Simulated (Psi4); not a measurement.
# FNO-CCSD(T)/cc-pVDZ (occ tolerance 1e-06, sweep point 6) run of C3H4 (SMILES C1=CC1)

Aim: the energy change on altering one bond length of C3H4 at FNO-CCSD(T)/cc-pVDZ (occ tolerance 1e-06, sweep point 6), from 2 runs. 

Program for the calculation: Psi4 1.11.

**Experimental background.**

Cyclopropene, C₃H₄: gas-phase structure, dipole moment and proton coupling

Cyclopropene is a planar three-membered carbon ring of C₂ᵥ symmetry, in which a C=C double bond of 1.2934 ± 0.0003 Å is closed by a methylene group through two equal C–C single bonds of 1.5051 ± 0.0003 Å [1]. These lengths imply a ring angle of only about 51° at the methylene carbon. The olefinic C–H bonds measure 1.0719 ± 0.0006 Å and the methylene C–H bonds 1.0853 ± 0.0008 Å [1]. The olefinic hydrogens are bent far outward, with an H–C=C angle of 149.95 ± 0.06°, while the methylene H–C–H angle is 114.32 ± 0.12° [1].

All these parameters are compiled values from microwave spectroscopy of the gas. They belong to the rₘ(ρ) structure, in which the moments of inertia of the isotopologues are scaled to remove most of the vibrational contribution, so they are best compared with a computed equilibrium geometry.

The total dipole moment of the free molecule is 0.45 D, a compiled value [2]; by symmetry it lies along the twofold axis. The three-bond coupling between the two olefinic protons, from ¹H NMR, probably in solution rather than the gas, is compiled as 1.3 Hz [3]. This is far below the roughly 10 Hz usual for cis protons on an open-chain double bond, a reduction commonly attributed to the wide H–C=C angles.

Sources

[1] a printed reference work, on gas-phase structures of small organic molecules
[2] a printed reference work, on calculated versus experimental dipole moments of hydrocarbons
[3] a printed reference work, on proton NMR spin systems and coupling constants

This is context; the session makes no direct comparison.

## Step 1: The molecule

C3H4: 7 atoms, total charge 0, spin state singlet. SMILES: `C1=CC1`. The coordinates come from a PBE0-D4/def2-TZVP relaxation.

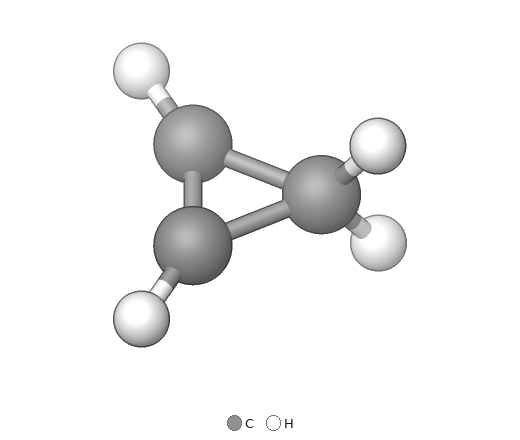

The structure, seen from a chosen angle (carbon grey, hydrogen white).

## Step 2: The energy at FNO-CCSD(T)/cc-pVDZ (occ tolerance 1e-06, sweep point 6)

The input, input.inp:

```
memory 1600 MB

molecule {
  0 1
  C     -0.752090    -0.248530    -0.376670
  C      0.214970     0.558440    -0.641260
  C      0.341100    -0.196810     0.646440
  H     -1.695090    -0.691520    -0.647080
  H      0.670660     1.282600    -1.294370
  H      0.170440     0.318020     1.592540
  H      1.050010    -1.022200     0.720390
  units angstrom
  symmetry c1
}

set basis cc-pVDZ
set puream true
set scf_type pk
set num_frozen_docc 3
set occ_tolerance 1e-06

energy_value, wavefunction = energy('fno-ccsd(t)', return_wfn=True)
```

Started as:

```console
psi4 -i input.inp -o input.out -n 1
```

input.out:

```text
[...]
  Running in c1 symmetry.
[...]
  Nuclear repulsion =   64.112493711741223
[...]
  Multiplicity = 1
[...]
  Nalpha       = 11
  Nbeta        = 11
[...]
    Number of basis functions: 62
[...]
   @RHF iter   1:  -115.78051129185494   -4.23320e-01   4.59747e-03 ADIIS/DIIS
[...]
   @RHF iter  10:  -115.83299417567352   -3.39639e-12   3.37858e-09 DIIS
[...]
    Orbital Energies [Eh]
    ---------------------
    Doubly Occupied:
       1A    -11.247930     2A    -11.245708     3A    -11.243026
       4A     -1.162902     5A     -0.822168     6A     -0.764960
       7A     -0.679042     8A     -0.594629     9A     -0.491153
      10A     -0.420162    11A     -0.356072
[...]
  @RHF Final Energy:  -115.83299417567352
   => Energetics <=
    Nuclear Repulsion Energy =             64.1124937117412230
    One-Electron Energy =                -281.8354728497496922
    Two-Electron Energy =                 101.8899849623349496
    Total Energy =                       -115.8329941756735195
[...]
 Multipole Moments:
 ------------------------------------------------------------------------------------
     Multipole            Electronic (a.u.)      Nuclear  (a.u.)        Total (a.u.)
 ------------------------------------------------------------------------------------
 L = 1.  Multiply by 2.5417464519 to convert [e a0] to [Debye]
 Dipole X            :         -0.4798486            0.3856001           -0.0942485
 Dipole Y            :          0.2768661           -0.2224843            0.0543818
 Dipole Z            :         -0.9093785            0.7307669           -0.1786116
 Magnitude           :                                                    0.2091465
[...]
      * MP2 total energy:                   -116.232715375367
[...]
      * MP2 total energy:                   -116.232715375367
[...]
      * MP3 total energy:                   -116.257919915085
[...]
      * CCSD total energy:                  -116.262489548204
[...]
      * CCSD(T) total energy                -116.278406820990
[...]
```

It took 13 s on 1 thread of AMD EPYC 7R43 (Zen 3), shared host; peak memory 0.32 GiB.

## Step 3: The distorted shape

The input, calc.inp:

```
memory 1600 mb

molecule molecule1 {
  0 1
  C     -0.666762    -0.505939    -0.849710
  C      0.300298     0.301031    -1.114300
  C      0.426428    -0.454219     0.173400
  H     -1.609762    -0.948929    -1.120120
  H      0.755988     1.025191    -1.767410
  H      0.170440     0.318020     1.592540
  H      1.135338    -1.279609     0.247350
  symmetry c1
}

set {
  basis           cc-pVDZ
  reference       rhf
  puream          true
  scf_type        pk
  num_frozen_docc 3
  occ_tolerance   1e-06
}

E, wfn = energy("fno-ccsd(t)", return_wfn=True)
print_variables()
```

Started as:

```console
psi4 -n 1 calc.inp calc.out
```

calc.out:

```text
[...]
  Running in c1 symmetry.
[...]
  Nuclear repulsion =   62.560162934988284
[...]
  Multiplicity = 1
[...]
  Nalpha       = 11
  Nbeta        = 11
[...]
    Number of basis functions: 62
[...]
   @RHF iter   1:  -115.69672306688508   -5.90248e-01   4.47597e-03 DIIS/ADIIS
[...]
   @RHF iter  11:  -115.75385680755647   -7.03437e-12   5.80077e-09 DIIS
[...]
    Orbital Energies [Eh]
    ---------------------
    Doubly Occupied:
       1A    -11.296307     2A    -11.266388     3A    -11.264227
       4A     -1.177303     5A     -0.805173     6A     -0.779225
       7A     -0.686011     8A     -0.548362     9A     -0.477263
      10A     -0.435814    11A     -0.338571
[...]
  @RHF Final Energy:  -115.75385680755647
   => Energetics <=
    Nuclear Repulsion Energy =             62.5601629349882842
    One-Electron Energy =                -278.4787546371226199
    Two-Electron Energy =                 100.1647348945778617
    Total Energy =                       -115.7538568075564740
[...]
 Multipole Moments:
 ------------------------------------------------------------------------------------
     Multipole            Electronic (a.u.)      Nuclear  (a.u.)        Total (a.u.)
 ------------------------------------------------------------------------------------
 L = 1.  Multiply by 2.5417464519 to convert [e a0] to [Debye]
 Dipole X            :         -0.4119418            0.3136632           -0.0982786
 Dipole Y            :         -0.1000504           -0.0054723           -0.1055227
 Dipole Z            :         -1.8105098            1.1295693           -0.6809404
 Magnitude           :                                                    0.6960414
[...]
      * MP2 total energy:                   -116.159882879404
[...]
      * MP2 total energy:                   -116.159882879404
[...]
      * MP3 total energy:                   -116.185680270096
[...]
      * CCSD total energy:                  -116.192692663667
[...]
      * CCSD(T) total energy                -116.210618055237
[...]
```

Run time: 15 s. Hardware: 1 thread of AMD EPYC 7R43 (Zen 3), shared host; peak memory 0.32 GiB.

## Step 4: Summary of results

Level: FNO-CCSD(T)/cc-pVDZ (occ tolerance 1e-06, sweep point 6), 3 core orbitals frozen.

```
                                                         quantity          value
                                        first shape: total energy  -116.27841 Eh
                 first shape: HOMO energy (Hartree–Fock orbitals)       -9.69 eV
                 first shape: LUMO energy (Hartree–Fock orbitals)        4.63 eV
               first shape: HOMO–LUMO gap (Hartree–Fock orbitals)       14.32 eV
         first shape: correlation energy (3 core orbitals frozen)     -445.4 mEh
                                      first shape: (T) correction     -15.92 mEh
                                       first shape: T1 diagnostic          0.009
                                    distorted shape: total energy  -116.21062 Eh
             distorted shape: HOMO energy (Hartree–Fock orbitals)       -9.21 eV
             distorted shape: LUMO energy (Hartree–Fock orbitals)        4.28 eV
           distorted shape: HOMO–LUMO gap (Hartree–Fock orbitals)       13.50 eV
     distorted shape: correlation energy (3 core orbitals frozen)     -456.8 mEh
                                  distorted shape: (T) correction     -17.93 mEh
                                   distorted shape: T1 diagnostic          0.012
energy change with the C3–H6 bond stretched from 1.091 to 1.636 Å       1.845 eV
```

With the C3–H6 bond stretched from 1.091 to 1.636 Å the energy rises by 1.84 eV (178 kJ/mol). The first shape isn't relaxed at this level, so the change isn't measured from a minimum. The triples (first shape) make up 3.6 % of the correlation energy. The triples (distorted shape) make up 3.9 % of the correlation energy.
